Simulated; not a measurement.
# SiH2 (SMILES [H][Si][H]) at CCSDT(Q)/cc-pVDZ

What is the energy change on altering one bond length of SiH2 at CCSDT(Q)/cc-pVDZ? 

The calculation is run with an electronic-structure code.

61 further runs of the same task are left out: 61 set aside as unsound or not needed.

**What is known from experiment.**

Silylene is a bent molecule with a singlet ground state, in which silicon keeps a lone pair of largely s character and binds the two hydrogens mainly through its p orbitals, so that the H–Si–H angle lies close to a right angle. Reference works give this angle as 92.5° [1] and, for the effective r₀ structure, 92.1° [4]; the Si–H bond length is given as 0.1516 nm [1].

The compiled rotational constants of the ground vibrational level are A₀ = 8.096 cm⁻¹, B₀ = 7.021 cm⁻¹ and C₀ = 3.700 cm⁻¹ [4]. Zero-point motion lowers them slightly, by roughly 2% or less, from the constants of the static equilibrium geometry.

The lone pair also governs the lowest singlet excitation, Ã ¹B₁ ← X̃¹A₁, which promotes one of its electrons into the empty out-of-plane p orbital. Laser-induced fluorescence in silane or disilane plasmas uses excitation at 580 nm [5]. This wavelength pumps a single vibronic band, and is neither an absorption maximum nor a vertical excitation energy.

For the energy of forming the molecule from the elements, a reference work gives an enthalpy of 273 ± 2 kJ/mol for the singlet at 298 K [3]. Older compiled values are lower: kinetic work is quoted at 243, 248, 254 ± 5 and 256 ± 5 kJ/mol [1], and another compilation gives 245.2 ± 15 kJ/mol at 298 K [2]. Later work supports a value near 273 kJ/mol, which is therefore the one to set beside a calculation. The comparison requires the singlet state, since the triplet lies well above it. As compiled figures, these values suit a general check of structure and energetics better than a fine test of method.

Sources

[1] a printed reference work, on structures and heats of formation of silylenes
[2] a printed reference work, on heats of formation of free radicals
[3] a printed reference work, on enthalpies of formation of free radicals
[4] a printed reference work, on rotational constants and geometry of small molecules
[5] a printed reference work, on laser-induced fluorescence detection of plasma species

This is context; the session makes no direct comparison.

## Step 1: The structure to begin with

The species is SiH2 (3 atoms), meant as a singlet with charge 0. As SMILES, `[H][Si][H]`. Geometry: relaxed at GFN2-xTB.

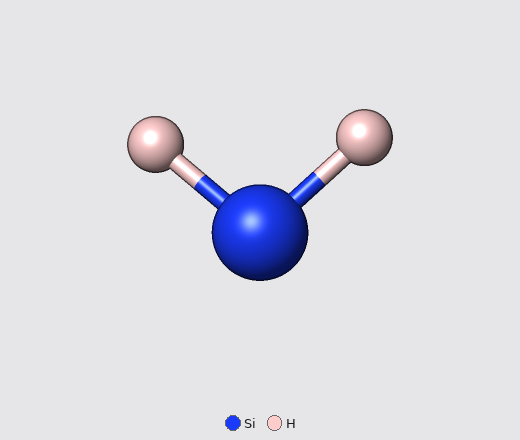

The structure, seen from a chosen angle (silicon blue, hydrogen pink).

## Step 2: A single-point energy at CCSDT(Q)/cc-pVDZ

input.yaml

```yaml
crystal:
  periodic: [false, false, false]
  atoms:
    - {symbol: Si, position_ang: [0.005220, -0.008160, -0.655700]}
    - {symbol: H, position_ang: [1.110230, -0.020010, 0.337410]}
    - {symbol: H, position_ang: [-1.115450, 0.028170, 0.318290]}
basis:
  gaussian:
    orbitals: cc-pVDZ
scf:
  omitted_lower_state_checks: [cluster_reference, increment]
accuracy: high
correlation:
  method: ccsdt_q
  frozen_orbitals: {H: 0, Si: 5}
```

Launch:

```sh
$ dft run input.yaml --threads 1 --pin off --max-ram 2610MiB --events-out events.jsonl --progress --plain --runs-dir runs
```

Standard output, cut to the lines that bear on the results:

```text
Warning: RAYON_NUM_THREADS=1 ignored (pool sized by the plan → 1); use --threads N
Functional definition: HF
  name "HF"
[...]
555 factors; integrals over basis functions are off by at most 2.7e-9 eV
[...]
mean field -7891.77251588 eV, -290.0172907229 hartree, gradient 2.2e-8 eV, S^2 0.000000; 0 other end points of the search recorded, 0 dependent functions left out; unrestricted orbitals would lower it
5 core orbitals not correlated: weight in the atoms' cores, before any rotation towards them, 1.000 or more for the frozen orbitals, at most 0.000 for the correlated occupied ones
reference -7891.77251588 eV, -290.0172907229 hartree; 3, 3 occupied and 20, 20 virtual orbitals, 555 factors
second order -2.39131386 eV of doubles, -0.00000000 eV of singles
cycle   1  -2.91811205 eV  change   -5.3e-1 eV  update   6.6e-2
[...]
cycle  22  -3.23734418 eV  change  -7.9e-11 eV  update  1.5e-10
perturbative correction -0.00244559 eV, -0.0000898737 hartree
Total energy: -7895.01230564 eV, -290.1363508007 hartree
Checks for a lower state left out: cluster_reference, increment
```

It took 0.87 s on 1 thread of Arm Neoverse V1, shared host.

## Step 3: The distorted shape at the same level

in.yaml

```yaml
crystal:
  periodic: [false, false, false]
  atoms:
    - symbol: Si
      position_ang: [0.285369, -0.017242, -0.899181]
    - symbol: H
      position_ang: [1.390379, -0.029092, 0.093929]
    - symbol: H
      position_ang: [-1.115450, 0.028170, 0.318290]
basis:
  gaussian: {orbitals: cc-pVDZ}
total_charge: 0
correlation: {method: ccsdt_q, frozen_orbitals: {H: 0, Si: 5}}
accuracy: high
scf: {omitted_lower_state_checks: [cluster_reference, increment]}
```

Launch:

```sh
$ dft run in.yaml --threads 1 --pin off --max-ram 2610MiB --events-out events.jsonl --progress --plain --runs-dir runs
```

Standard output, cut to the lines that bear on the results:

```text
Warning: RAYON_NUM_THREADS=1 ignored (pool sized by the plan → 1); use --threads N
[... 2 set-up lines as earlier in the session ...]
[...]
548 factors; integrals over basis functions are off by at most 3.9e-9 eV
[...]
mean field -7891.18930108 eV, -289.9958579744 hartree, gradient 6.8e-8 eV, S^2 0.000000; 0 other end points of the search recorded, 0 dependent functions left out; unrestricted orbitals would lower it
5 core orbitals not correlated: weight in the atoms' cores, before any rotation towards them, 1.000 or more for the frozen orbitals, at most 0.000 for the correlated occupied ones
reference -7891.18930108 eV, -289.9958579744 hartree; 3, 3 occupied and 20, 20 virtual orbitals, 548 factors
second order -2.41823384 eV of doubles, -0.00000000 eV of singles
cycle   1  -2.96044697 eV  change   -5.4e-1 eV  update   7.2e-2
[...]
cycle  25  -3.32977435 eV  change  -1.5e-10 eV  update  4.0e-10
perturbative correction -0.00272785 eV, -0.0001002465 hartree
Total energy: -7894.52180328 eV, -290.1183251714 hartree
Checks for a lower state left out: cluster_reference, increment
```

Wall time 0.91 s (1 thread of Arm Neoverse V1, shared host).

## Step 4: Summary of results

At CCSDT(Q)/cc-pVDZ, 5 core orbitals frozen:

```
                                                          quantity          value
                                         first shape: total energy  -290.13635 Eh
          first shape: correlation energy (5 core orbitals frozen)     -119.1 mEh
                                        first shape: T1 diagnostic          0.014
                                     distorted shape: total energy  -290.11833 Eh
      distorted shape: correlation energy (5 core orbitals frozen)     -122.5 mEh
                                    distorted shape: T1 diagnostic          0.017
energy change with the Si1–H3 bond stretched from 1.485 to 1.856 Å       0.491 eV
```

**Reading.** With the Si1–H3 bond stretched from 1.485 to 1.856 Å the energy rises by 0.49 eV (47.3 kJ/mol). The first shape isn't relaxed at this level, so the change isn't measured from a minimum. The restricted solution (first shape) is unstable to spin breaking: an unrestricted one lies lower. The restricted solution (distorted shape) is unstable to spin breaking: an unrestricted one lies lower.
